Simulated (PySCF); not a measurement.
# SiF2 (SMILES F[Si]F) at B2PLYP/STO-3G

Aim: the vertical singlet–triplet gap of SiF2 at B2PLYP/STO-3G, from 2 runs. The job is set up through a Python script.

Program for the calculation: PySCF 2.14.0.

21 further runs of the same task are left out: 4 that didn't finish, 17 set aside as unsound or not needed.

**Experimental background.**

The species is the free difluorosilylene molecule, with a singlet ground state, X ¹A₁. All values are taken from reference works.

Geometry offers the most direct comparison. Microwave spectroscopy gives an equilibrium Si–F distance of 1.590 Å and an equilibrium F–Si–F angle of 100.8° [5], which correspond to the minimum of a calculated potential surface. The effective r₀ angle is 101.0° [4]. The rotational constants A₀ = 1.021, B₀ = 0.294 and C₀ = 0.228 cm⁻¹ [4] belong to the ground vibrational level, so constants computed from a static geometry differ from them by vibrational averaging.

For the gas, the symmetric stretch is given as 853 cm⁻¹ and the bend as 344 cm⁻¹ [3]. A second compilation puts the bend at 345 cm⁻¹, listed with matrix data but possibly from gas-phase work, and the symmetric and antisymmetric stretches of the matrix-isolated molecule at 851.5 and 864.6 cm⁻¹ [2]. These are observed fundamentals. Harmonic frequencies should lie above them, by roughly 10 cm⁻¹ for the stretches and less for the bend. The matrix values also contain a shift due to the host, which a calculation on the free molecule leaves out.

The electric dipole moment of the singlet is 1.23 ± 0.02 D [1].

Two excited states have r₀ structures from electronic spectroscopy. The triplet ³B₁ has a bond length of 1.586 Å and an angle of 113.1°, and the singlet ¹B₁ has 1.601 Å and 115.9° [3]. The origin T₀₀ of the triplet lies 26319.478 cm⁻¹ above the ground state [3]. It connects the lowest vibrational levels of the two states, so its counterpart is the adiabatic energy difference corrected for the change in zero-point energy, not the vertical excitation energy. The singlet A ¹B₁ is excited from the ground state at 225 nm in laser-induced fluorescence on fluorine-containing plasmas [6]. That wavelength marks a vibronic transition and is likewise no measure of the vertical energy.

The enthalpy of formation is much less settled. The values for the gas are −638 ± 6 kJ/mol at 298 K [9], −619 ± 17 kJ/mol from tensimetric work [7], −587.85 kJ/mol [8] and −582 kJ/mol from transpiration measurements [7]. The first two agree within their uncertainties. The last two are older values and carry less weight. With 56 kJ/mol between the extremes, the set can expose a gross error in a computed enthalpy but cannot rank good methods.

The first ionisation energy of 11.29 ± 0.1 eV, from retarding-potential-difference electron impact [10], is an old threshold. Later values are lower, near 10.8 eV, and it is a poor target for calculation.

Sources

[1] a printed reference work, on gas-phase electric dipole moments of inorganic molecules
[2] a printed reference work, on vibrational frequencies of triatomic metal halides
[3] a printed reference work, on spectroscopy of triatomic heavy carbene analogs
[4] a printed reference work, on rotational constants and geometry of small molecules
[5] a printed reference work, on gas-phase molecular structures of inorganic molecules
[6] a printed reference work, on laser-induced fluorescence detection of plasma species
[7] a printed reference work, on structures and heats of formation of silylenes
[8] a printed reference work, on thermochemical and exergy tables of inorganic chemicals
[9] a printed reference work, on enthalpies of formation of free radicals
[10] a printed reference work, on ionization and appearance potentials of silicon compounds

This is context; the session makes no direct comparison.

## 1. The structure to begin with

SiF2: 3 atoms, total charge 0, spin state singlet. SMILES: `F[Si]F`. Geometry: relaxed at GFN2-xTB.

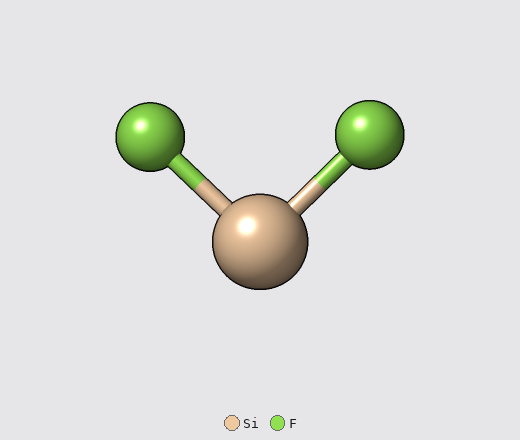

The structure, seen from a chosen angle (silicon light orange, fluorine green).

## 2. The energy at B2PLYP/STO-3G

File calc.py:

```python
from pyscf import gto, dft, mp

mol = gto.Mole()
mol.atom = '''
Si     0.007975    -0.014513    -1.407487
F      2.203288    -0.032768     0.719154
F     -2.211263     0.047281     0.688314
'''
mol.max_memory = 1860
mol.charge = 0
mol.basis = 'sto-3g'
mol.unit = 'bohr'
mol.verbose = 3
mol.build()

mf = dft.RKS(mol)
mf.xc = '0.53*HF + 0.47*B88, 0.73*LYP'
mf.grids.level = 5
mf.conv_tol = 1e-10
mf.kernel()
if not mf.converged:
    mf = mf.newton().run(mf.mo_coeff, mf.mo_occ)

pt = mp.MP2(mf, frozen=7).run()
etot = mf.e_tot + 0.27 * pt.e_corr
print('PT2 part  %.8f' % (0.27 * pt.e_corr))
print('E = %.10f Eh' % etot)
```

Launch:

```sh
OMP_NUM_THREADS=1 python calc.py
```

Log:

```text
converged SCF energy = -482.545272172335
E(RMP2) = -482.663183316437  E_corr = -0.117911144101882
E(SCS-RMP2) = -482.662334757074  E_corr = -0.117062584738421
PT2 part  -0.03183601
E = -482.5771081812 Eh
```

Wall time 2.6 s (1 thread of Arm Neoverse V1, shared host); peak memory 0.19 GiB.

## 3. The triplet at the same level

File input.py:

```python
from pyscf import gto, dft, mp

mol = gto.M(
    atom='''
Si     0.007975    -0.014513    -1.407487
F      2.203288    -0.032768     0.719154
F     -2.211263     0.047281     0.688314
''',
    unit='bohr',
    spin=2,
    verbose=3,
    max_memory=1860,
    basis='sto-3g',
)

mf = dft.UKS(mol, xc='0.53*HF + 0.47*B88, 0.73*LYP')
mf.grids.level = 5
mf.conv_tol = 1e-10
mf.kernel()
if not mf.converged:
    mf = mf.newton().run(mf.mo_coeff, mf.mo_occ)

pt = mp.MP2(mf, frozen=7).run()
e_final = mf.e_tot + 0.27 * pt.e_corr
print('PT2 part  %.8f' % (0.27 * pt.e_corr))
print('E = %.10f Eh' % e_final)
```

Launch:

```sh
OMP_NUM_THREADS=1 python input.py
```

Log:

```text
WARN: HOMO 0.00448627031402082 >= LUMO -0.28741312521063

converged SCF energy = -482.416543568557  <S^2> = 2.007039  2S+1 = 3.004689
E(UMP2) = -482.501053929422  E_corr = -0.0845103608644115
E(SCS-UMP2) = -482.497686589562  E_corr = -0.0811430210048342
PT2 part  -0.02281780
E = -482.4393613660 Eh
```

Wall time 4.8 s (1 thread of Arm Neoverse V1, shared host); peak memory 0.2 GiB.

## 4. What came out

At B2PLYP/STO-3G, 7 core orbitals frozen:

| quantity | value |
| --- | --- |
| singlet: total energy | -482.57711 Eh |
| singlet: dipole moment (SCF part) | 0.86 D |
| singlet: HOMO energy (SCF part's orbitals) | -4.94 eV |
| singlet: LUMO energy (SCF part's orbitals) | 4.30 eV |
| singlet: HOMO–LUMO gap (SCF part's orbitals) | 9.25 eV |
| triplet: total energy | -482.43936 Eh |
| triplet: dipole moment (SCF part) | 1.78 D |
| triplet: HOMO energy (SCF part's orbitals) (highest over α and β) | -1.39 eV |
| triplet: LUMO energy (SCF part's orbitals) (lowest over α and β) | 0.79 eV |
| triplet: ⟨S²⟩ | 2.007 |
| vertical energy of the triplet above the singlet | 3.748 eV |

**Reading.** At this shape the triplet lies 3.75 eV (86 kcal/mol) above the singlet. In a minimal basis such a difference can be off by several eV, whatever the method. Mulliken charges (singlet) run from -0.29 on F2 to +0.58 on Si1. Mulliken charges (triplet) run from -0.24 on F3 to +0.47 on Si1.
